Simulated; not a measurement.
# PbS: levels of theory

Aim: for PbS, compare levels of theory; the runs are relaxing cell and atoms and single point.

Computed with an electronic-structure code (DFT r2SCAN, scalar-relativistic, plane waves, PAW, and further levels as typed in the inputs, unless a step's input says otherwise).

**What was measured.**

A printed reference work, textbook reports, for a bulk crystal of PbS at 300 K: lattice constant a 5.9362 Å.

The results are compared with them further down.

**1. The system as given**

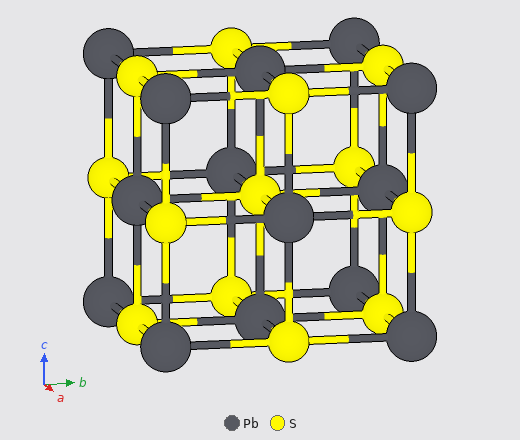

The starting structure, seen slightly off an axis (lead dark grey, sulfur yellow). Atoms on the faces are drawn again on the opposite ones. The cell drawn here is the conventional one.

Structure file:

```xyz
2
Lattice="0.0000 2.9550 2.9550 2.9550 0.0000 2.9550 2.9550 2.9550 0.0000" Properties=species:S:1:pos:R:3 pbc="T T T"
Pb    0.0000    0.0000    0.0000
S     2.9550    2.9550    2.9550
```

**2. Relaxing cell and atoms: PbS, no spin**

input.yaml reads:

```yaml
crystal:
  lattice:
    - [0.0, 2.955, 2.955]
    - [2.955, 0.0, 2.955]
    - [2.955, 2.955, 0.0]
  atoms:
    - { symbol: Pb, position: [0.0, 0.0, 0.0] }
    - { symbol: S, position: [0.5, 0.5, 0.5] }
scf:
  occupations: { method: gaussian, width: 0.01 }
output:
  forces: true
  stress: true
  eigenvalues: true
  write_density: true
  write_potential: true
  elf: true
  volumetric_format: npy
hamiltonian:
  xc: r2scan
relax:
  f_tol: 0.005
  max_steps: 60
  cell: { stress_tol: 0.03 }
kpoints:
  mp_grid: { grid: [10, 10, 10] }
```

On the command line:

```console
> dft run input.yaml --threads 4 --pin off --max-ram 12288MiB --backend cpu --events-out ev --progress --plain --runs-dir out
```

Log:

```text
Warning: RAYON_NUM_THREADS=4 ignored (pool sized by the plan → 4); use --threads N
Engine: dft, x86_64-unknown-linux-gnu
Pseudopotentials: kind: paw
Pseudopotential: Pb, paw, valence charge 14, recommended cutoff 500 eV (meta_gga), Pb.paw
Pseudopotential: S, paw, valence charge 6, recommended cutoff 500 eV (meta_gga), S.paw
Functional definition: r2SCAN
  parameter k0 = 0.174
  parameter k1 = 0.065
  parameter a1 = 4.9479
  exchange = r2scan_x(k0 = k0, k1 = k1, a1 = a1)
  correlation = r2scan_c
Crystal: 2 atoms, lattice volume = 51.606 Å³
Basis set: ecut = 500 eV, 1363 PW (Γ), exchange–correlation on 128×128×128 points (64 copies of the dense FFT grid, shifted against one another)
Bands: 14, of which v1, the nominal top of the filled ones, is band 10 counted from 1 (9 counted from 0)
Symmetry: 48 space group operations
Space group: Fm-3m (ITA 225), of the structure as read, at distance tolerance 3.7e-5 Å
k-points: 47 of 1000
Non-local potential: Pb, projectors of the file, l = 0: 2, l = 1: 2, l = 2: 2, l = 3: 2
Non-local potential: S, projectors of the file, l = 0: 2, l = 1: 2, l = 2: 2
PAW form: soft (Blöchl's): semilocal exchange-correlation on the pseudo side does not see the compensation charge
PAW frozen core: Pb, regenerated for the run's functional (the file was generated under x = pbe(κ = 0.804, μ = 0.2195149727645171), c = pbe(β = 0.06672455060314922))
PAW frozen core: S, regenerated for the run's functional (the file was generated under x = pbe(κ = 0.804, μ = 0.2195149727645171), c = pbe(β = 0.06672455060314922))
PAW one-centre angular grid: Pb, 590 points (default); XC on 160 Gauss nodes
PAW one-centre angular grid: S, 302 points (default); XC on 160 Gauss nodes
Initial density: superposition of atomic densities (neutral atoms: chi_scale 0, normalization atom), corrected by the library's trained network
Initial wavefunctions: pseudopotential atomic-orbital guess
Functional: x = r2scan, c = r2scan; τ floored in thin density (d = 2e-4 eV/Å³)
SCF iter   1: F=—  HF=-12827.984592 eV  |F-HF|=—  |Δ(HF+E_count)|=         —  Δρ=6.22e-3  dr2=1.36e-2  dr2_τ=3.01e-3  ethr=1.77e-3  ⟨swp⟩=6.5  Hψ=4136  notcnv=0
preconditioner: auto → none  [insulator: Δε(μ)=0.551 eV  Ē_g=16.325 eV  σ=0.010 eV  W_gap=1.00  n_scr=14 (ndim 8)  ℏωp=23.1 eV  f_vac=0.000  D(μ)=0.00/eV (n_scr^D=0)  ε∞_Penn≈3.0]
SCF iter   2: F=—  HF=-12827.991646 eV  |F-HF|=—  |Δ(HF+E_count)|=   7.05e-3  Δρ=2.12e-3  dr2=1.98e-3  dr2_τ=1.02e-4  ethr=6.80e-5  ⟨swp⟩=2.3  Hψ=1705  notcnv=0
SCF iter   3: F=—  HF=-12827.991749 eV  |F-HF|=—  |Δ(HF+E_count)|=   1.02e-4  Δρ=8.35e-4  dr2=3.01e-4  dr2_τ=2.04e-5  ethr=9.90e-6  ⟨swp⟩=2.3  Hψ=1029  notcnv=0
SCF iter   4: F=—  HF=-12827.991710 eV  |F-HF|=—  |Δ(HF+E_count)|=   3.90e-5  Δρ=2.70e-4  dr2=4.55e-5  dr2_τ=4.57e-6  ethr=1.50e-6  ⟨swp⟩=2.4  Hψ=1170  notcnv=0
SCF iter   5: F=—  HF=-12827.991709 eV  |F-HF|=—  |Δ(HF+E_count)|=   4.26e-7  Δρ=6.13e-5  dr2=8.71e-7  dr2_τ=3.22e-8  ethr=2.27e-7  ⟨swp⟩=2.2  Hψ=834  notcnv=0
SCF iter   6: F=-12827.991710 eV  HF=-12827.991710 eV  |F-HF|=3.36e-8  |Δ(HF+E_count)|=   5.63e-7  Δρ=8.90e-6  dr2=6.85e-8  dr2_τ=2.52e-9  ethr=5.00e-10  ⟨swp⟩=10.4  Hψ=5234  notcnv=0
SCF 1 converged in 6 iterations: F = -12827.991710 eV  dr2 = 6.85e-8
relax step   1: F+E_penalty+E_count = -12827.99170971 eV  Δ(F+E_penalty+E_count) = +0.000e0 eV  max|allowed force component| = 3.846e-30 eV/Å  Δτ_max = 0.0000 Å  P = +2.021 GPa  Ω = 51.606 Å³  (6 SCF iters, dr2 threshold 1.00e-7 eV, accepted)
Crystal: 2 atoms, lattice volume = 54.510 Å³
Basis set: ecut = 500 eV, 1411 PW (Γ), exchange–correlation on 128×128×128 points (64 copies of the dense FFT grid, shifted against one another)
Initial density: handed on by an earlier stage of this run
Initial wavefunctions: those handed on with the density
iter 1 solved again at ethr=1.66e-5 eV; its pass at ethr=3.10e-3 eV (dr2=3.33e-3 eV) is discarded
SCF iter   1: F=—  HF=-12827.939417 eV  |F-HF|=—  |Δ(HF+E_count)|=         —  Δρ=1.83e-3  dr2=3.21e-3  dr2_τ=1.90e-2  ethr=1.66e-5  ⟨swp⟩=2.0  Hψ=5047  notcnv=0
preconditioner: auto → none  [insulator: Δε(μ)=0.795 eV  Ē_g=16.055 eV  σ=0.010 eV  W_gap=1.00  n_scr=14 (ndim 8)  ℏωp=22.5 eV  f_vac=0.005  D(μ)=0.00/eV (n_scr^D=0)  ε∞_Penn≈3.0]
SCF iter   2: F=—  HF=-12827.997935 eV  |F-HF|=—  |Δ(HF+E_count)|=   5.85e-2  Δρ=1.54e-3  dr2=2.78e-3  dr2_τ=1.55e-4  ethr=1.61e-5  ⟨swp⟩=3.2  Hψ=1518  notcnv=0
SCF iter   3: F=—  HF=-12827.997275 eV  |F-HF|=—  |Δ(HF+E_count)|=   6.60e-4  Δρ=5.58e-4  dr2=3.22e-4  dr2_τ=4.00e-6  ethr=1.39e-5  ⟨swp⟩=2.1  Hψ=1050  notcnv=0
SCF iter   4: F=—  HF=-12827.997278 eV  |F-HF|=—  |Δ(HF+E_count)|=   3.52e-6  Δρ=2.90e-4  dr2=7.41e-5  dr2_τ=2.25e-6  ethr=1.61e-6  ⟨swp⟩=2.0  Hψ=1081  notcnv=0
SCF iter   5: F=—  HF=-12827.997264 eV  |F-HF|=—  |Δ(HF+E_count)|=   1.38e-5  Δρ=1.32e-4  dr2=1.81e-5  dr2_τ=3.04e-7  ethr=3.70e-7  ⟨swp⟩=1.0  Hψ=658  notcnv=0
SCF iter   6: F=—  HF=-12827.997261 eV  |F-HF|=—  |Δ(HF+E_count)|=   3.14e-6  Δρ=5.03e-5  dr2=2.60e-6  dr2_τ=4.97e-8  ethr=9.06e-8  ⟨swp⟩=1.4  Hψ=693  notcnv=0
SCF iter   7: F=-12827.997261 eV  HF=-12827.997261 eV  |F-HF|=1.22e-10  |Δ(HF+E_count)|=   3.89e-7  Δρ=3.04e-6  dr2=5.41e-9  dr2_τ=1.69e-10  ethr=1.00e-9  ⟨swp⟩=7.0  Hψ=4173  notcnv=0
SCF 2 converged in 7 iterations: F = -12827.997261 eV  dr2 = 5.41e-9
relax step   2: F+E_penalty+E_count = -12827.99726071 eV  Δ(F+E_penalty+E_count) = -5.551e-3 eV  max|allowed force component| = 3.090e-30 eV/Å  Δτ_max = 0.0000 Å  P = -1.227 GPa  Ω = 54.510 Å³  energy of the carried Pulay correction = -2.286e-4 eV  (7 SCF iters, dr2 threshold 2.00e-7 eV, accepted)
Crystal: 2 atoms, lattice volume = 53.376 Å³
iter 1 solved again at ethr=2.63e-6 eV; its pass at ethr=3.10e-3 eV (dr2=5.25e-4 eV) is discarded
SCF iter   1: F=—  HF=-12827.993062 eV  |F-HF|=—  |Δ(HF+E_count)|=         —  Δρ=6.48e-4  dr2=4.19e-4  dr2_τ=2.69e-3  ethr=2.63e-6  ⟨swp⟩=2.6  Hψ=4862  notcnv=0
preconditioner: auto → none  [insulator: Δε(μ)=0.681 eV  Ē_g=16.168 eV  σ=0.010 eV  W_gap=1.00  n_scr=14 (ndim 8)  ℏωp=22.7 eV  f_vac=0.000  D(μ)=0.00/eV (n_scr^D=0)  ε∞_Penn≈3.0]
SCF iter   2: F=—  HF=-12828.002085 eV  |F-HF|=—  |Δ(HF+E_count)|=   9.02e-3  Δρ=5.59e-4  dr2=3.49e-4  dr2_τ=1.99e-5  ethr=2.09e-6  ⟨swp⟩=3.0  Hψ=1492  notcnv=0
SCF iter   3: F=—  HF=-12828.002008 eV  |F-HF|=—  |Δ(HF+E_count)|=   7.75e-5  Δρ=2.11e-4  dr2=4.13e-5  dr2_τ=6.48e-7  ethr=1.74e-6  ⟨swp⟩=2.0  Hψ=749  notcnv=0
SCF iter   4: F=—  HF=-12828.002011 eV  |F-HF|=—  |Δ(HF+E_count)|=   2.99e-6  Δρ=9.11e-5  dr2=7.93e-6  dr2_τ=2.44e-7  ethr=2.06e-7  ⟨swp⟩=2.0  Hψ=893  notcnv=0
SCF iter   5: F=—  HF=-12828.002010 eV  |F-HF|=—  |Δ(HF+E_count)|=   1.23e-6  Δρ=3.46e-5  dr2=1.32e-6  dr2_τ=2.16e-8  ethr=3.96e-8  ⟨swp⟩=1.7  Hψ=745  notcnv=0
SCF iter   6: F=—  HF=-12828.002009 eV  |F-HF|=—  |Δ(HF+E_count)|=   2.06e-7  Δρ=1.49e-5  dr2=2.28e-7  dr2_τ=4.81e-9  ethr=6.61e-9  ⟨swp⟩=1.7  Hψ=721  notcnv=0
SCF iter   7: F=-12828.002009 eV  HF=-12828.002009 eV  |F-HF|=4.96e-9  |Δ(HF+E_count)|=   2.03e-8  Δρ=2.75e-6  dr2=7.59e-9  dr2_τ=3.65e-10  ethr=1.00e-9  ⟨swp⟩=8.9  Hψ=3867  notcnv=0
SCF 3 converged in 7 iterations: F = -12828.002009 eV  dr2 = 7.59e-9
relax step   3: F+E_penalty+E_count = -12828.00200935 eV  Δ(F+E_penalty+E_count) = -4.749e-3 eV  max|allowed force component| = 2.334e-30 eV/Å  Δτ_max = 0.0000 Å  P = -0.068 GPa  Ω = 53.376 Å³  energy of the carried Pulay correction = -1.408e-4 eV  (7 SCF iters, dr2 threshold 2.00e-7 eV, accepted)
Crystal: 2 atoms, lattice volume = 53.310 Å³
iter 1 solved again at ethr=1.27e-8 eV; its pass at ethr=3.10e-3 eV (dr2=2.54e-6 eV) is discarded
SCF iter   1: F=—  HF=-12828.001998 eV  |F-HF|=—  |Δ(HF+E_count)|=         —  Δρ=3.73e-5  dr2=1.33e-6  dr2_τ=9.17e-6  ethr=1.27e-8  ⟨swp⟩=2.7  Hψ=4549  notcnv=0
preconditioner: auto → none  [insulator: Δε(μ)=0.691 eV  Ē_g=16.160 eV  σ=0.010 eV  W_gap=1.00  n_scr=14 (ndim 8)  ℏωp=22.7 eV  f_vac=0.001  D(μ)=0.00/eV (n_scr^D=0)  ε∞_Penn≈3.0]
SCF iter   2: F=—  HF=-12828.002028 eV  |F-HF|=—  |Δ(HF+E_count)|=   3.05e-5  Δρ=3.27e-5  dr2=1.20e-6  dr2_τ=6.47e-8  ethr=6.66e-9  ⟨swp⟩=2.0  Hψ=1130  notcnv=0
SCF iter   3: F=—  HF=-12828.002028 eV  |F-HF|=—  |Δ(HF+E_count)|=   2.68e-7  Δρ=1.22e-5  dr2=1.42e-7  dr2_τ=2.02e-9  ethr=5.98e-9  ⟨swp⟩=2.0  Hψ=747  notcnv=0
SCF iter   4: F=—  HF=-12828.002028 eV  |F-HF|=—  |Δ(HF+E_count)|=   7.55e-9  Δρ=5.66e-6  dr2=2.86e-8  dr2_τ=8.79e-10  ethr=7.11e-10  ⟨swp⟩=2.0  Hψ=893  notcnv=0
SCF iter   5: F=-12828.002028 eV  HF=-12828.002028 eV  |F-HF|=3.40e-9  |Δ(HF+E_count)|=   4.76e-9  Δρ=2.24e-6  dr2=5.32e-9  dr2_τ=8.64e-11  ethr=5.77e-11  ⟨swp⟩=7.4  Hψ=3167  notcnv=0
SCF 4 converged in 5 iterations: F = -12828.002028 eV  dr2 = 5.32e-9
relax step   4: F+E_penalty+E_count = -12828.00202783 eV  Δ(F+E_penalty+E_count) = -1.849e-5 eV  max|allowed force component| = 1.874e-30 eV/Å  Δτ_max = 0.0000 Å  P = +0.002 GPa  Ω = 53.310 Å³  energy of the carried Pulay correction = -1.357e-4 eV  (5 SCF iters, dr2 threshold 1.15e-8 eV, accepted)
Initial wavefunctions: pseudopotential atomic-orbital guess (no wavefunctions were taken with the density)
iter 1 solved again at ethr=1.50e-7 eV; its pass at ethr=3.10e-3 eV (dr2=3.00e-5 eV) is discarded
SCF iter   1: F=—  HF=-12828.002175 eV  |F-HF|=—  |Δ(HF+E_count)|=         —  Δρ=2.26e-5  dr2=3.21e-8  dr2_τ=1.91e-7  ethr=1.50e-7  ⟨swp⟩=3.4  Hψ=6180  notcnv=0
preconditioner: auto → none  [insulator: Δε(μ)=0.692 eV  Ē_g=16.159 eV  σ=0.010 eV  W_gap=1.00  n_scr=14 (ndim 8)  ℏωp=22.7 eV  f_vac=0.001  D(μ)=0.00/eV (n_scr^D=0)  ε∞_Penn≈3.0]
SCF iter   2: F=—  HF=-12828.002173 eV  |F-HF|=—  |Δ(HF+E_count)|=   1.48e-6  Δρ=1.12e-5  dr2=7.00e-9  dr2_τ=1.07e-8  ethr=1.60e-10  ⟨swp⟩=2.1  Hψ=1132  notcnv=0
SCF iter   3: F=—  HF=-12828.002173 eV  |F-HF|=—  |Δ(HF+E_count)|=   5.93e-8  Δρ=9.97e-7  dr2=6.45e-11  dr2_τ=1.13e-10  ethr=3.50e-11  ⟨swp⟩=3.0  Hψ=1128  notcnv=0
SCF iter   4: F=—  HF=-12828.002173 eV  |F-HF|=—  |Δ(HF+E_count)|=  6.93e-10  Δρ=1.68e-7  dr2=2.54e-11  dr2_τ=1.07e-12  ethr=1.00e-12  ⟨swp⟩=6.6  Hψ=3095  notcnv=0
SCF iter   5: F=-12828.002173 eV  HF=-12828.002173 eV  |F-HF|=1.09e-11  |Δ(HF+E_count)|=  7.28e-12  Δρ=9.20e-8  dr2=2.19e-12  dr2_τ=5.59e-13  ethr=1.00e-12  ⟨swp⟩=4.9  Hψ=2794  notcnv=0
SCF 5 converged in 5 iterations: F = -12828.002173 eV  dr2 = 2.19e-12
relax step   5: F+E_penalty+E_count = -12828.00217345 eV  Δ(F+E_penalty+E_count) = -1.456e-4 eV  max|allowed force component| = 3.057e-30 eV/Å  Δτ_max = 0.0000 Å  P = +0.004 GPa  Ω = 53.310 Å³  stress off target by 3.96e-3 GPa  SCF on the basis re-selected at this cell (its energy is not comparable with the rows above)  (5 SCF iters)
basis re-selected at this cell: Δ(F+E_penalty+E_count) = -1.456e-4 eV, ΔP = +0.002 GPa vs the last step (what re-selecting the basis moved, of the pressure what is left beyond the Pulay correction that the steps carried, after the strain that the cell walked since its last selection, with what the two solves' SCF thresholds leave and, on support functions, any second-order correction that the steps lacked; it is no measure of the basis error at this ecutwfc). This SCF's stress stands 3.96e-3 GPa from its target on what of the cell is left free (relax.cell.stress_tol is 3.00e-2 GPa) and its largest allowed force component is 3.06e-30 eV/Å (relax.f_tol is 5.00e-3 eV/Å): within both
SCF converged after 5 iterations
Free energy (F): -12828.002173 eV
Harris-Foulkes:  -12828.002173 eV  (|F-HF|=1.09e-11)
Internal energy: -12828.002173 eV  (E = F + TS)
E sigma→0 (E₀):  -12828.002173 eV
Fermi energy:    8.323708 eV
--- Per-component energies (eV) ---
  E_band       = -72.046705
  E_kinetic    = 392.378908
  E_local      = -1238.879340  (includes V_loc(G=0)·N_el)
  E_nonlocal   = 379.072938
  E_hartree    = 481.885500
  E_xc         = -300.611407
  E_vxc        = -239.985662  (∫ρ·V_xc dr)
  E_paw        = -11040.203006  (= ΣΔE_a)
  E_vpaw       = -343.301909  (= ΣTr[D̂ρ^β])
  E_aug_tail   = 0.000020  (compensation charges beyond the density's cutoff)
  E_vtau       = 14.897322  (kinetic-family band-sum trace: ∫τ·v_τ [+ j·A + Jᵃ·Aᵃ] dr)
  E_ewald      = -1502.501523
  E_core_change = 0.855736  (= ΣΔE_core)
  E_smearing   = -0.000000  (= −TS)
  E_closure    = 0.000000  (closes the sum)
  Σ components = -12828.002173   (vs F -12828.002173, Δ=0.00e0)
--- Forces (eV/Å), atoms counted from 1 ---
  atom   1  Pb    -0.00000000     0.00000000     0.00000000
  atom   2  S      0.00000000     0.00000000    -0.00000000
  max |Σ_I F_I| component: 4.93e-30 eV/Å
--- Stress (GPa, compression-positive) ---
        0.003958      -0.000000       0.000000
       -0.000000       0.003958       0.000000
       -0.000000       0.000000       0.003958
  P = ⅓ Tr σ = 0.0040 GPa (0.040 kbar)
--- Band table (eV; the first three rows and the last of 47) ---
  k-point 0: bands = ["-9.4772", "-9.4772", "-9.4772", "-9.4557", "-9.4557", "-6.0253", "1.8589", "5.7662", "5.7662", "5.7662", "13.4831", "13.4831", "13.4831", "15.1464"]
  k-point 1: bands = ["-9.4767", "-9.4748", "-9.4748", "-9.4569", "-9.4569", "-5.9409", "1.5465", "5.7934", "5.7934", "6.0093", "12.6101", "12.9374", "12.9374", "15.0987"]
  k-point 2: bands = ["-9.4756", "-9.4742", "-9.4742", "-9.4546", "-9.4546", "-5.6997", "0.8173", "5.8722", "5.8722", "6.5420", "11.2452", "11.9542", "11.9542", "15.1044"]
  k-point 46: bands = ["-9.5698", "-9.4738", "-9.4526", "-9.4497", "-9.4216", "-4.3732", "-0.0138", "3.3032", "3.8247", "6.6022", "10.8642", "12.7343", "13.2552", "15.7220"]
--- Relaxed structure (4 steps of the walk, 4 accepted, 1 SCFs on fresh bases) ---
  F+E_penalty+E_count = -12828.00217345 eV   max|allowed force component| = 3.057e-30 eV/Å   (the final SCF, on the basis selected at the relaxed cell)
  cell:  # Å, volume = 53.3105 Å³
    - [-3.1846075205597437e-34, 2.987176174894003, 2.987176174894003]
    - [2.987176174894003, 3.8215290246716966e-35, 2.987176174894003]
    - [2.987176174894003, 2.987176174894003, -2.0063027379526388e-34]
  atoms:
    - { symbol: Pb, position: [4.7523652040136924e-36, -3.564273903013311e-36, -6.619365819871757e-36] }
    - { symbol: S, position: [0.5, 0.5, 0.5] }
```

It took 13 s on 4 threads of Intel Xeon Platinum 8259CL at 2.50GHz (Skylake/Cascade Lake), shared host; peak memory 0.57 GiB.

Relaxation path:

| step | energy from step 1 (eV/cell) | largest force component (eV/Å) | pressure (GPa) | volume (Å³) |
| --- | --- | --- | --- | --- |
| 1 | 0.0000 | 0.0000 | 2.02 | 51.61 |
| 2 | -0.0056 | 0.0000 | -1.23 | 54.51 |
| 3 | -0.0103 | 0.0000 | -0.07 | 53.38 |
| 4 | -0.0103 | 0.0000 | 0.00 | 53.31 |
| 5 | -0.0105 | 0.0000 | 0.00 | 53.31 |

Step 1 is the start. Step 5 repeats the geometry before it on a plane-wave basis chosen anew for that cell, so its energy need not be comparable with the rows above.

Lengths and angles in the start's conventional setting:

|  | before | after | change |
| --- | --- | --- | --- |
| a (Å) | 5.910 | 5.974 | +1.1 % |
| b (Å) | 5.910 | 5.974 | +1.1 % |
| c (Å) | 5.910 | 5.974 | +1.1 % |
| volume (Å³/atom) | 25.80 | 26.66 | +3.3 % |
| shortest distance (Å) | 2.955 | 2.987 | +1.1 % |
| space group (0.01 Å) | Fm-3m | Fm-3m | same |

Forces and stress were held to the start's 48 operations: a distortion of lower symmetry was not tested.

(Part 1 of 2 ends here.)
